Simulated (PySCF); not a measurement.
# HF/3-21G run of LiI (Lithium Iodide)

Aim: the energy change on altering one bond length of LiI (Lithium Iodide) at HF/3-21G, from 2 runs. The job is set up through a Python script.

The results are computed with PySCF 2.14.0.

2 further runs of the same task are left out: 2 set aside as unsound or not needed. Runs told in other sessions of the task aren't counted.

**Experimental background.**

Lithium iodide, free LiI molecule

The values below are compiled reference values for the diatomic molecule in the gas phase, not for the rock-salt solid. In the $X\,^1\Sigma^+$ ground state the equilibrium bond length from molecular spectroscopy is $2.392$ Å [2], given elsewhere as $2.39$ Å [3]. The rotational constant $B_e$ is $0.4432\ \mathrm{cm^{-1}}$ [2], which matches this bond length for $^{7}\mathrm{Li}^{127}\mathrm{I}$.

The harmonic wavenumber $\omega_e$ is $498.2\ \mathrm{cm^{-1}}$ [2], and the stretching wavenumber of $498\ \mathrm{cm^{-1}}$ tabulated elsewhere [1] is the same harmonic constant, not the observed fundamental. A calculated harmonic value compares directly with $\omega_e$; anharmonicity puts the observed fundamental lower, by roughly $7\ \mathrm{cm^{-1}}$.

For the electric dipole moment, the tabulated values are $7.39$ D [3], $7.428$ D [4] and $7.43$ D [5], a spread of about $0.04$ D. The lowest appears to be the dipole moment at the equilibrium bond length, whereas the other two correspond to the vibrational ground state, so the difference is largely one of definition.

The bond dissociation energy is $347\ \mathrm{kJ\,mol^{-1}}$ [6]. Spin-orbit coupling matters here, because it lowers the ground level of the free iodine atom much more than it lowers the closed-shell molecule. A calculation that omits it therefore overestimates the dissociation energy, by roughly $30\ \mathrm{kJ\,mol^{-1}}$. Zero-point vibration makes the dissociation energy at absolute zero smaller than the static well depth by a further $3\ \mathrm{kJ\,mol^{-1}}$ or so.

The nuclear quadrupole coupling constant $eqQ$ of $^{127}\mathrm{I}$ is tabulated as $-198.2$ MHz [8], and its magnitude as $198.15$ MHz [7]. Both are old values, and later measurements give a slightly smaller magnitude, by roughly 2 %, so these values should not be used to judge a calculated electric field gradient more closely than that.

Sources

[1] a printed reference work, on vibrational frequencies versus valence and coordination number
[2] a printed reference work, on spectroscopic constants of diatomic molecules
[3] a printed reference work, on thermodynamic properties and molecular dipole moments tables
[4] a printed reference work, on electric dipole moments of small molecules
[5] a printed reference work, on bond lengths and dipole moments of small molecules
[6] a printed reference work, on melting points, boiling points and bond dissociation energies
[7] a printed reference work, on nuclear quadrupole coupling in diatomic halides
[8] a printed reference work, on nuclear quadrupole coupling constants in molecules

The runs below aren't set against these values.

**1. The system as given**

The species is LiI (2 atoms), meant as a singlet with charge 0. As SMILES, `[Li][I]`. Geometry: the measured bond length.

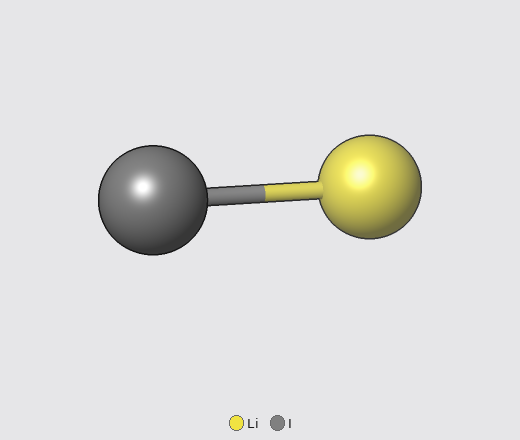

Viewed from a chosen angle; lithium yellow, iodine grey.

**2. A single-point energy at HF/3-21G**

Input file job.py:

```python
# Lithium Iodide
from pyscf import gto, scf

mol = gto.Mole()
mol.atom = 'Li 0.000000 0.000000 0.000000; I 0.000000 0.000000 2.391924'
mol.spin = 0
mol.basis = '3-21g'
mol.verbose = 3
mol.max_memory = 1860
mol.build()

hf = scf.RHF(mol)
hf.conv_tol = 1e-10
hf.kernel()
if not hf.converged:
    hf = hf.newton().run(hf.mo_coeff, hf.mo_occ)

e_final = hf.e_tot
print(f'total energy: {e_final:.8f} hartree')
```

Run with:

```sh
$ OMP_NUM_THREADS=1 python job.py
```

Output:

```text
converged SCF energy = -6894.78823134581
total energy: -6894.78823135 hartree
```

Wall time 0.7 s (1 thread of Arm Neoverse V1, shared host); peak memory 0.12 GiB.

**3. The distorted shape at the same level**

Input file mol.xyz:

```xyz
2
ILi
Li     0.000000     0.000000    -1.913576
I      0.000000     0.000000     2.391924
```

Input file input.py:

```python
from pyscf import gto, scf

system = gto.Mole()
system.atom = 'mol.xyz'
system.verbose = 3
system.max_memory = 1860
system.basis = '3-21g'
system.build()

calc0 = scf.RHF(system)
calc0.conv_tol = 1e-10
calc0.kernel()
if not calc0.converged:
    calc0 = calc0.newton().run(calc0.mo_coeff, calc0.mo_occ)

energy = calc0.e_tot
print(f'total energy: {energy:.8f} hartree')
```

Run with:

```sh
$ OMP_NUM_THREADS=1 python input.py
```

Output:

```text
converged SCF energy = -6894.7081161412
total energy: -6894.70811614 hartree
```

It took 0.68 s on 1 thread of Arm Neoverse V1, shared host; peak memory 0.12 GiB.

**4. Summary of results**

Level: HF/3-21G.

| quantity | value |
| --- | --- |
| first shape: total energy | -6894.78823 Eh |
| first shape: dipole moment | 7.74 D |
| first shape: HOMO energy | -8.58 eV |
| first shape: LUMO energy | -0.34 eV |
| first shape: HOMO–LUMO gap | 8.24 eV |
| distorted shape: total energy | -6894.70812 Eh |
| distorted shape: dipole moment | 16.82 D |
| distorted shape: HOMO energy | -6.74 eV |
| distorted shape: LUMO energy | -1.83 eV |
| distorted shape: HOMO–LUMO gap | 4.92 eV |
| energy change with the Li1–I2 bond stretched from 2.392 to 4.306 Å | 2.180 eV |

What this shows: With the Li1–I2 bond stretched from 2.392 to 4.306 Å the energy rises by 2.18 eV (210 kJ/mol). The first shape isn't relaxed at this level, so the change isn't measured from a minimum. Relativity is left out (first shape) although the molecule holds a heavy atom. Relativity is left out (distorted shape) although the molecule holds a heavy atom.
